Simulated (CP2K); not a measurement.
# SiF2 (SMILES F[Si]F) at PBE/def2-TZVP

What is the vertical singlet–triplet gap of SiF2 at PBE/def2-TZVP? 

Program for the calculation: CP2K 2026.2.

2 further runs of the same task are left out: 2 that didn't finish.

**Experimental background.**

The species is the free difluorosilylene molecule, with a singlet ground state, X ¹A₁. All values are taken from reference works.

Geometry offers the most direct comparison. Microwave spectroscopy gives an equilibrium Si–F distance of 1.590 Å and an equilibrium F–Si–F angle of 100.8° [5], which correspond to the minimum of a calculated potential surface. The effective r₀ angle is 101.0° [4]. The rotational constants A₀ = 1.021, B₀ = 0.294 and C₀ = 0.228 cm⁻¹ [4] belong to the ground vibrational level, so constants computed from a static geometry differ from them by vibrational averaging.

For the gas, the symmetric stretch is given as 853 cm⁻¹ and the bend as 344 cm⁻¹ [3]. A second compilation puts the bend at 345 cm⁻¹, listed with matrix data but possibly from gas-phase work, and the symmetric and antisymmetric stretches of the matrix-isolated molecule at 851.5 and 864.6 cm⁻¹ [2]. These are observed fundamentals. Harmonic frequencies should lie above them, by roughly 10 cm⁻¹ for the stretches and less for the bend. The matrix values also contain a shift due to the host, which a calculation on the free molecule leaves out.

The electric dipole moment of the singlet is 1.23 ± 0.02 D [1].

Two excited states have r₀ structures from electronic spectroscopy. The triplet ³B₁ has a bond length of 1.586 Å and an angle of 113.1°, and the singlet ¹B₁ has 1.601 Å and 115.9° [3]. The origin T₀₀ of the triplet lies 26319.478 cm⁻¹ above the ground state [3]. It connects the lowest vibrational levels of the two states, so its counterpart is the adiabatic energy difference corrected for the change in zero-point energy, not the vertical excitation energy. The singlet A ¹B₁ is excited from the ground state at 225 nm in laser-induced fluorescence on fluorine-containing plasmas [6]. That wavelength marks a vibronic transition and is likewise no measure of the vertical energy.

The enthalpy of formation is much less settled. The values for the gas are −638 ± 6 kJ/mol at 298 K [9], −619 ± 17 kJ/mol from tensimetric work [7], −587.85 kJ/mol [8] and −582 kJ/mol from transpiration measurements [7]. The first two agree within their uncertainties. The last two are older values and carry less weight. With 56 kJ/mol between the extremes, the set can expose a gross error in a computed enthalpy but cannot rank good methods.

The first ionisation energy of 11.29 ± 0.1 eV, from retarding-potential-difference electron impact [10], is an old threshold. Later values are lower, near 10.8 eV, and it is a poor target for calculation.

Sources

[1] a printed reference work, on gas-phase electric dipole moments of inorganic molecules
[2] a printed reference work, on vibrational frequencies of triatomic metal halides
[3] a printed reference work, on spectroscopy of triatomic heavy carbene analogs
[4] a printed reference work, on rotational constants and geometry of small molecules
[5] a printed reference work, on gas-phase molecular structures of inorganic molecules
[6] a printed reference work, on laser-induced fluorescence detection of plasma species
[7] a printed reference work, on structures and heats of formation of silylenes
[8] a printed reference work, on thermochemical and exergy tables of inorganic chemicals
[9] a printed reference work, on enthalpies of formation of free radicals
[10] a printed reference work, on ionization and appearance potentials of silicon compounds

This is context; the session makes no direct comparison.

### Step 1. The system as given

SiF2 has 3 atoms, charge 0, and is taken as a singlet. As SMILES, `F[Si]F`. Geometry: relaxed at PBE0-D4/def2-TZVP.

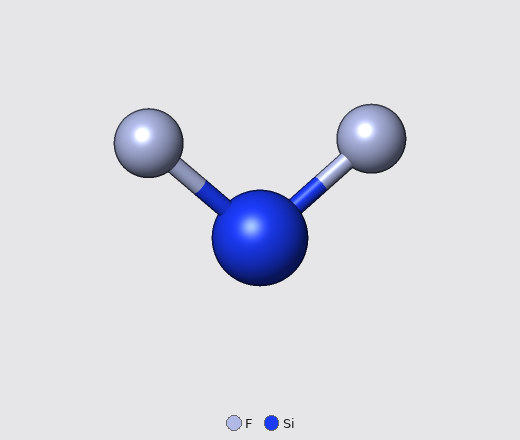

Viewed from a chosen angle; fluorine light blue, silicon blue.

### Step 2. A single-point energy at PBE/def2-TZVP

molecule.xyz

```xyz
3

F      0.166300     1.246800     0.229400
Si    -0.594900    -0.046400    -0.330100
F      0.428600    -1.200400     0.100700
```

qs.inp

```
&GLOBAL
  PROJECT qs
  RUN_TYPE ENERGY
  PRINT_LEVEL MEDIUM
&END GLOBAL

&FORCE_EVAL
  METHOD QUICKSTEP
  &DFT
    BASIS_SET_FILE_NAME ./def2_tzvp.basis
    POTENTIAL_FILE_NAME POTENTIAL
    CHARGE 0
    MULTIPLICITY 1
    &QS
      METHOD GAPW
      EPS_DEFAULT 1.0E-10
    &END QS
    &MGRID
      CUTOFF 280
      REL_CUTOFF 50
      NGRIDS 4
    &END MGRID
    ! no periodic images
    &POISSON
      PERIODIC NONE
      POISSON_SOLVER MULTIPOLE
    &END POISSON
    &SCF
      SCF_GUESS ATOMIC
      EPS_SCF 1.0E-07
      MAX_SCF 40
      &OT ON
        MINIMIZER CG
        PRECONDITIONER FULL_SINGLE_INVERSE
      &END OT
      &OUTER_SCF
        EPS_SCF 1.0E-07
        MAX_SCF 10
      &END OUTER_SCF
    &END SCF
    ! exchange and correlation
    &XC
      &XC_FUNCTIONAL
        &GGA_X_PBE
        &END GGA_X_PBE
        &GGA_C_PBE
        &END GGA_C_PBE
      &END XC_FUNCTIONAL
    &END XC
    ! extra output
    &PRINT
      &MOMENTS
        PERIODIC F
        REFERENCE COM
        MAX_MOMENT 1
      &END MOMENTS
      &MO_CUBES
        NLUMO 3
        NHOMO -1
        WRITE_CUBE F
      &END MO_CUBES
      &LOWDIN ON
      &END LOWDIN
      &HIRSHFELD OFF
      &END HIRSHFELD
    &END PRINT
  &END DFT
  ! structure
  &SUBSYS
    ! box in angstrom
    &CELL
      ABC [angstrom] 8 9.4 7.6
      PERIODIC NONE
    &END CELL
    &TOPOLOGY
      COORD_FILE_NAME molecule.xyz
      COORD_FILE_FORMAT XYZ
      &CENTER_COORDINATES
      &END CENTER_COORDINATES
    &END TOPOLOGY
    &KIND F
      BASIS_SET def2-TZVP
      POTENTIAL ALL
      LEBEDEV_GRID 194
      RADIAL_GRID 100
    &END KIND
    &KIND Si
      BASIS_SET def2-TZVP
      POTENTIAL ALL
      LEBEDEV_GRID 194
      RADIAL_GRID 100
    &END KIND
  &END SUBSYS
&END FORCE_EVAL
```

Command:

```sh
$ OMP_NUM_THREADS=1 cp2k.psmp qs.inp > qs.out
```

The log of the run:

```text
CP2K| version string:                                       CP2K version 2026.2
[...]
 GLOBAL| Method name                                                        CP2K
[...]
 GLOBAL| Run type                                                         ENERGY
[...]
 DFT| Spin restricted Kohn-Sham (RKS) calculation                            RKS
 DFT| Multiplicity                                                             1
[...]
 DFT| Charge                                                                   0
[...]
 FUNCTIONAL| GGA_X_PBE:
[...]
 FUNCTIONAL| GGA_C_PBE:
[...]
 QS| Method:                                                                GAPW
[...]
 QS| Density cutoff [a.u.]:                                                140.0
[...]
 QS| Relative density cutoff [a.u.]:                                        25.0
[...]
                             - Atoms:                                          3
[...]
                             - Spherical basis functions:                     99
[...]
 Number of electrons:                                                         32
[...]
     1 OT CG       0.80E-01    0.6     0.85602859      -472.8885484071 -4.73E+02
[...]
    21 OT CG       0.88E-03    0.7     0.00000005      -489.0394417976 -1.71E-12
  *** SCF run converged in    21 steps ***
[...]
  Overlap energy of the core charge distribution:               0.00000006045143
  Self energy of the core charge distribution:               -334.78718661432390
  Core Hamiltonian energy:                                   -171.15034908261379
  Hartree energy:                                              47.03642188109490
  Exchange-correlation energy:                                -13.16476903831968
[...]
                     Mulliken Population Analysis
 #  Atom  Element  Kind  Atomic population                           Net charge
       1     F        1          9.230245                             -0.230245
       2     Si       2         13.539756                              0.460244
       3     F        1          9.229998                             -0.229998
 # Total charge                             32.000000                 -0.000000
[...]
  Dipole moment [Debye]
    X= -0.8388772E+00 Y= -0.6910569E-01 Z= -0.4633846E+00  Total=      0.9608412
[...]
 HOMO - LUMO gap [eV] :    4.125761
 ENERGY| Total FORCE_EVAL ( QS ) energy [hartree]           -489.039441797558879
[...]
```

Run time: 3 min. Hardware: 1 thread of Arm Neoverse V1, shared host; peak memory 0.38 GiB.

### Step 3. The triplet

molecule.xyz is that of step 2.

run.inp

```
&GLOBAL
  PROJECT_NAME run
  RUN_TYPE ENERGY
  PRINT_LEVEL MEDIUM
&END

&FORCE_EVAL
  METHOD Quickstep
  &DFT
    BASIS_SET_FILE_NAME ./def2_tzvp.basis
    POTENTIAL_FILE_NAME POTENTIAL
    MULTIPLICITY 3
    SPIN_POLARIZED T
    &QS
      METHOD GAPW
      EPS_DEFAULT 1.0E-10
    &END
    &MGRID
      CUTOFF 280
      REL_CUTOFF 50
      NGRIDS 4
    &END
    &POISSON
      PERIODIC NONE
      POISSON_SOLVER MULTIPOLE
    &END
    &SCF
      SCF_GUESS ATOMIC
      EPS_SCF 1.0E-06
      MAX_SCF 40
      &OT
        MINIMIZER CG
        PRECONDITIONER FULL_SINGLE_INVERSE
        LINESEARCH 3PNT
      &END
      &OUTER_SCF
        EPS_SCF 1.0E-06
        MAX_SCF 10
      &END
    &END
    &XC
      &XC_FUNCTIONAL
        &GGA_X_PBE
        &END
        &GGA_C_PBE
        &END
      &END
    &END
    &PRINT
      &MOMENTS
        PERIODIC F
        REFERENCE COM
        MAX_MOMENT 1
      &END
      &MO_CUBES
        NLUMO 3
        NHOMO -1
        WRITE_CUBE F
      &END
      &LOWDIN ON
      &END
      &HIRSHFELD OFF
      &END
    &END
  &END
  &SUBSYS
    &CELL
      ABC 8 9.4 7.6
      PERIODIC NONE
    &END
    &TOPOLOGY
      COORD_FILE_NAME molecule.xyz
      COORD_FILE_FORMAT XYZ
      &CENTER_COORDINATES
      &END
    &END
    &KIND F
      BASIS_SET def2-TZVP
      POTENTIAL ALL
      LEBEDEV_GRID 194
      RADIAL_GRID 100
    &END
    &KIND Si
      BASIS_SET def2-TZVP
      POTENTIAL ALL
      LEBEDEV_GRID 194
      RADIAL_GRID 100
    &END
  &END
&END
```

Command:

```sh
$ OMP_NUM_THREADS=1 cp2k.psmp run.inp > run.out
```

The log of the run:

```text
CP2K| version string:                                       CP2K version 2026.2
[...]
 GLOBAL| Method name                                                        CP2K
[...]
 GLOBAL| Run type                                                         ENERGY
[...]
 DFT| Spin unrestricted (spin-polarized) Kohn-Sham calculation               UKS
 DFT| Multiplicity                                                             3
[...]
 DFT| Charge                                                                   0
[...]
 FUNCTIONAL| GGA_X_PBE:
[...]
 FUNCTIONAL| GGA_C_PBE:
[...]
 QS| Method:                                                                GAPW
[...]
 QS| Density cutoff [a.u.]:                                                140.0
[...]
 QS| Relative density cutoff [a.u.]:                                        25.0
[...]
                             - Atoms:                                          3
[...]
                             - Spherical basis functions:                     99
[...]
 Number of electrons:                                                         17
[...]
     1 OT CG       0.64E-01    1.2     0.43120715      -464.1457333253 -4.64E+02
[...]
    20 OT CG       0.29E-02    1.3     0.00000097      -488.9240482580 -8.58E-12
  *** SCF run converged in    20 steps ***
[...]
  Overlap energy of the core charge distribution:               0.00000006045143
  Self energy of the core charge distribution:               -334.78718661432390
  Core Hamiltonian energy:                                   -171.10679241296225
  Hartree energy:                                              47.12185992785659
  Exchange-correlation energy:                                -13.17783834312266
[...]
                     Mulliken Population Analysis
 #  Atom  Element  Kind  Atomic population (alpha,beta) Net charge  Spin moment
       1     F        1         4.657842     4.558776    -0.216618     0.099066
       2     Si       2         7.684338     5.882470     0.433192     1.801868
       3     F        1         4.657820     4.558754    -0.216574     0.099067
 # Total charge and spin       17.000000    15.000000     0.000000     2.000000
[...]
  Dipole moment [Debye]
    X= -0.1388675E+01 Y= -0.1107100E+00 Z= -0.7720694E+00  Total=      1.5927233
[...]
 HOMO - LUMO gap [eV] :    3.892430
 ENERGY| Total FORCE_EVAL ( QS ) energy [hartree]           -488.924048258047833
[...]
```

Run time: 7.4 min. Hardware: 1 thread of Arm Neoverse V1, shared host; peak memory 0.45 GiB.

### Step 4. Results

At PBE/def2-TZVP:

| quantity | value |
| --- | --- |
| singlet: total energy | -489.03944 Eh |
| singlet: dipole moment | 0.96 D |
| singlet: HOMO energy | -7.02 eV |
| singlet: LUMO energy | -2.89 eV |
| singlet: HOMO–LUMO gap | 4.13 eV |
| triplet: total energy | -488.92405 Eh |
| triplet: dipole moment | 1.59 D |
| triplet: HOMO energy (highest over α and β) | -3.97 eV |
| triplet: ⟨S²⟩ | 2.001 |
| vertical energy of the triplet above the singlet | 3.140 eV |

**Reading.** At this shape the triplet lies 3.14 eV (303 kJ/mol) above the singlet.
